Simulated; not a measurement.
# GeH3F (fluorogermane): wB97M-V/aug-cc-pVDZ

Aim: the vertical ionisation energy of GeH3F (fluorogermane) at wB97M-V/aug-cc-pVDZ, from 2 runs. 

The results are computed with an electronic-structure code.

55 further runs of the same task are left out: 6 that didn't finish, 49 set aside as unsound or not needed.

**Experimental background.**

Vibrational spectroscopy of the gas gives all six fundamentals of this C₃ᵥ molecule, here as compiled values. The Ge–H stretches lie at 2120.6 cm⁻¹ (ν₁, a₁) and 2131.8 cm⁻¹ (ν₄, e) [1]. The GeH₃ deformations follow at 859.0 cm⁻¹ (ν₂, a₁) and 874.2 cm⁻¹ (ν₅, e), the Ge–F stretch at 689.1 cm⁻¹ (ν₃, a₁) and the GeH₃ rock at 642.5 cm⁻¹ (ν₆, e) [1]. These are observed fundamentals, so they include anharmonicity. It matters most for the Ge–H stretches, where harmonic wavenumbers lie higher by very roughly 70 cm⁻¹.

Microwave and infrared spectroscopy together give a Ge–F bond length of 1.732 Å in the gas, also a compiled value [2]. Zero-point motion generally makes a bond length derived from rotational constants slightly longer than the equilibrium one, here by perhaps a few thousandths of an ångström.

Photoelectron spectroscopy of the gas gives a compiled vertical ionisation energy of 12.3 eV for the 2e orbital [3]. The label counts valence orbitals only, since an all-electron numbering would also include e orbitals of the germanium core. The matching calculated quantity is the energy difference between cation and neutral molecule, both at the neutral geometry; an adiabatic value would also include the relaxation of the cation.

Sources

[1] a printed reference work, on vibrational frequencies of small polyatomic molecules
[2] a printed reference work, on gas-phase molecular structures, bond lengths and angles
[3] a printed reference work, on photoelectron ionization energies of small inorganic molecules

This is context; the session makes no direct comparison.

## Step 1: The structure to begin with

GeH3F: 5 atoms, total charge 0, spin state singlet. SMILES: `[F][GeH3]`. The shape is that of a PBE0-D4/def2-TZVP optimisation.

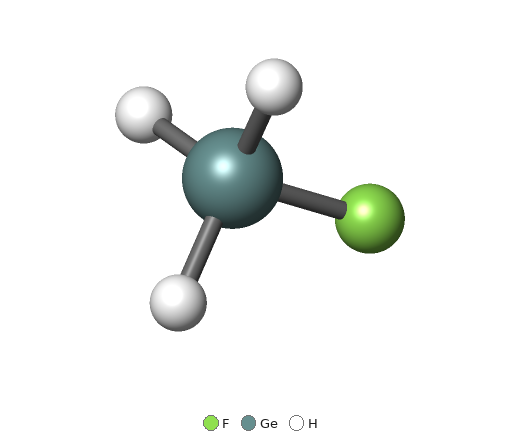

The structure, seen from a chosen angle (fluorine green, germanium teal, hydrogen white).

## Step 2: A single-point energy at wB97M-V/aug-cc-pVDZ

File run.yaml:

```yaml
crystal:
  periodic: [false, false, false]
  atoms:
    - {symbol: F, position_ang: [-1.046500, 0.474300, 1.162200]}
    - {symbol: Ge, position_ang: [0.068200, -0.041600, -0.072800]}
    - {symbol: H, position_ang: [1.331000, -0.512000, 0.658600]}
    - {symbol: H, position_ang: [-0.627800, -1.178000, -0.831200]}
    - {symbol: H, position_ang: [0.325100, 1.183600, -0.958100]}
basis:
  gaussian: {orbitals: aug-cc-pVDZ}
hamiltonian: {xc: {name: wB97M-V}}
accuracy: high
output: {orbitals: {seedname: orbitals}}
```

On the command line:

```bash
$ dft run run.yaml --threads 1 --pin off --max-ram 3480MiB --events-out events.jsonl --progress --plain --runs-dir runs
```

The program printed:

```text
Warning: RAYON_NUM_THREADS=1 ignored (pool sized by the plan → 1); use --threads N
Functional definition: wB97M-V
  name "wB97M-V"
  parameter omega = 0.3/bohr
  parameter cx = 0.15
  parameter cx01 = 1.007
  parameter cx10 = 0.259
  parameter css00 = 0.443
  parameter css04 = -1.437
  parameter css10 = -4.535
  parameter css20 = -3.390
  parameter css43 = 4.278
  parameter cos00 = 1.000
  parameter cos10 = 1.358
  parameter cos20 = 2.924
  parameter cos21 = -8.812
  parameter cos60 = -1.390
  parameter cos61 = 9.142
  parameter b = 6.0
  parameter c = 0.01
  gx(w, u) = 1 - cx + cx01*u + cx10*w
  gss(w, u) = css00 + css04*u^4 + css10*w + css20*w^2 + css43*w^4*u^3
  gos(w, u) = cos00 + cos10*w + (cos20 + cos21*u)*w^2 + (cos60 + cos61*u)*w^6
  exchange = spin_sum(e_x_unif_sr(omega)*gx(b97_w, b97_u_x)) + cx*exact_x_sr(omega) + exact_x_lr(omega)
  correlation = spin_sum(e_c_pw_mod_same_spin*gss(b97_w, b97_u_same))
      + integral(e_c_pw_mod_opposite_spin*gos(b97_w_opposite, b97_u_opposite)) + vv10(b, c)
1740 factors; integrals over basis functions are off by at most 4.5e-9 eV
391 factors; integrals over basis functions are off by at most 2.2e-9 eV
mean field evaluation 1: about -59278.2159 eV, gradient 3.2e1 eV
mean field evaluation 2: about -59277.4702 eV, gradient 4.1e1 eV
mean field evaluation 4: about -59279.9187 eV, gradient 1.1e0 eV
mean field evaluation 8: about -59279.9447 eV, gradient 4.8e-2 eV
mean field evaluation 16: about -59279.9447 eV, gradient 7.0e-7 eV
mean field -59279.94471876 eV, -2178.4977870248 hartree, gradient 1.9e-8 eV, S^2 0.000000; 0 other end points of the search recorded, 0 dependent functions left out
reference -59279.94472689 eV, -2178.4977873236 hartree; 22, 22 occupied and 64, 64 virtual orbitals, 1740 factors
Total energy: -59279.94472689 eV, -2178.4977873236 hartree
```

Wall time 40 s (1 thread of Arm Neoverse V2, shared host); peak memory 0.48 GiB.

## Step 3: The doublet cation, same level

File job.yaml:

```yaml
crystal:
  periodic: [false, false, false]
  atoms:
    - {symbol: F, position_ang: [-1.046500, 0.474300, 1.162200]}
    - {symbol: Ge, position_ang: [0.068200, -0.041600, -0.072800]}
    - {symbol: H, position_ang: [1.331000, -0.512000, 0.658600]}
    - {symbol: H, position_ang: [-0.627800, -1.178000, -0.831200]}
    - {symbol: H, position_ang: [0.325100, 1.183600, -0.958100]}
basis:
  gaussian:
    orbitals: aug-cc-pVDZ
total_charge: 1
magnetization:
  spin_polarized: true
  initial_magnetization: 1
hamiltonian:
  xc: {name: wB97M-V}
accuracy: high
output: {orbitals: {seedname: orbitals}}
```

On the command line:

```bash
$ dft run job.yaml --threads 1 --pin off --max-ram 3480MiB --events-out events.jsonl --progress --plain --runs-dir runs
```

The program printed (excerpt; [...] marks lines left out):

```text
Warning: RAYON_NUM_THREADS=1 ignored (pool sized by the plan → 1); use --threads N
[... 2 set-up lines as earlier in the session ...]
[...]
  gx(w, u) = 1 - cx + cx01*u + cx10*w
  gss(w, u) = css00 + css04*u^4 + css10*w + css20*w^2 + css43*w^4*u^3
  gos(w, u) = cos00 + cos10*w + (cos20 + cos21*u)*w^2 + (cos60 + cos61*u)*w^6
[...]
      + integral(e_c_pw_mod_opposite_spin*gos(b97_w_opposite, b97_u_opposite)) + vv10(b, c)
1739 factors; integrals over basis functions are off by at most 4.5e-9 eV
391 factors; integrals over basis functions are off by at most 2.2e-9 eV
[...]
mean field -59267.50136739 eV, -2178.0405022964 hartree, gradient 2.3e-8 eV, S^2 0.759098; 2 other end points of the search recorded, 0 dependent functions left out
reference -59267.50137471 eV, -2178.0405025653 hartree; 22, 21 occupied and 64, 65 virtual orbitals, 1739 factors
Total energy: -59267.50137471 eV, -2178.0405025653 hartree
```

Run time: 4.3 min. Hardware: 1 thread of Arm Neoverse V2, shared host; peak memory 0.88 GiB.

## Step 4: Outcome

At wB97M-V/aug-cc-pVDZ:

```
                                          quantity           value
                       singlet GeH3F: total energy  -2178.49779 Eh
                        singlet GeH3F: HOMO energy       -11.97 eV
                        singlet GeH3F: LUMO energy         0.45 eV
                      singlet GeH3F: HOMO–LUMO gap        12.43 eV
                      doublet cation: total energy  -2178.04050 Eh
doublet cation: HOMO energy (highest over α and β)       -18.84 eV
 doublet cation: LUMO energy (lowest over α and β)       -12.91 eV
                              doublet cation: ⟨S²⟩           0.759
vertical ionisation energy (to the doublet cation)       12.443 eV
```

In words: The vertical ionisation energy comes to 12.44 eV (1201 kJ/mol). −ε(HOMO) before ionisation, 11.97 eV, is 0.47 eV below this ionisation energy.
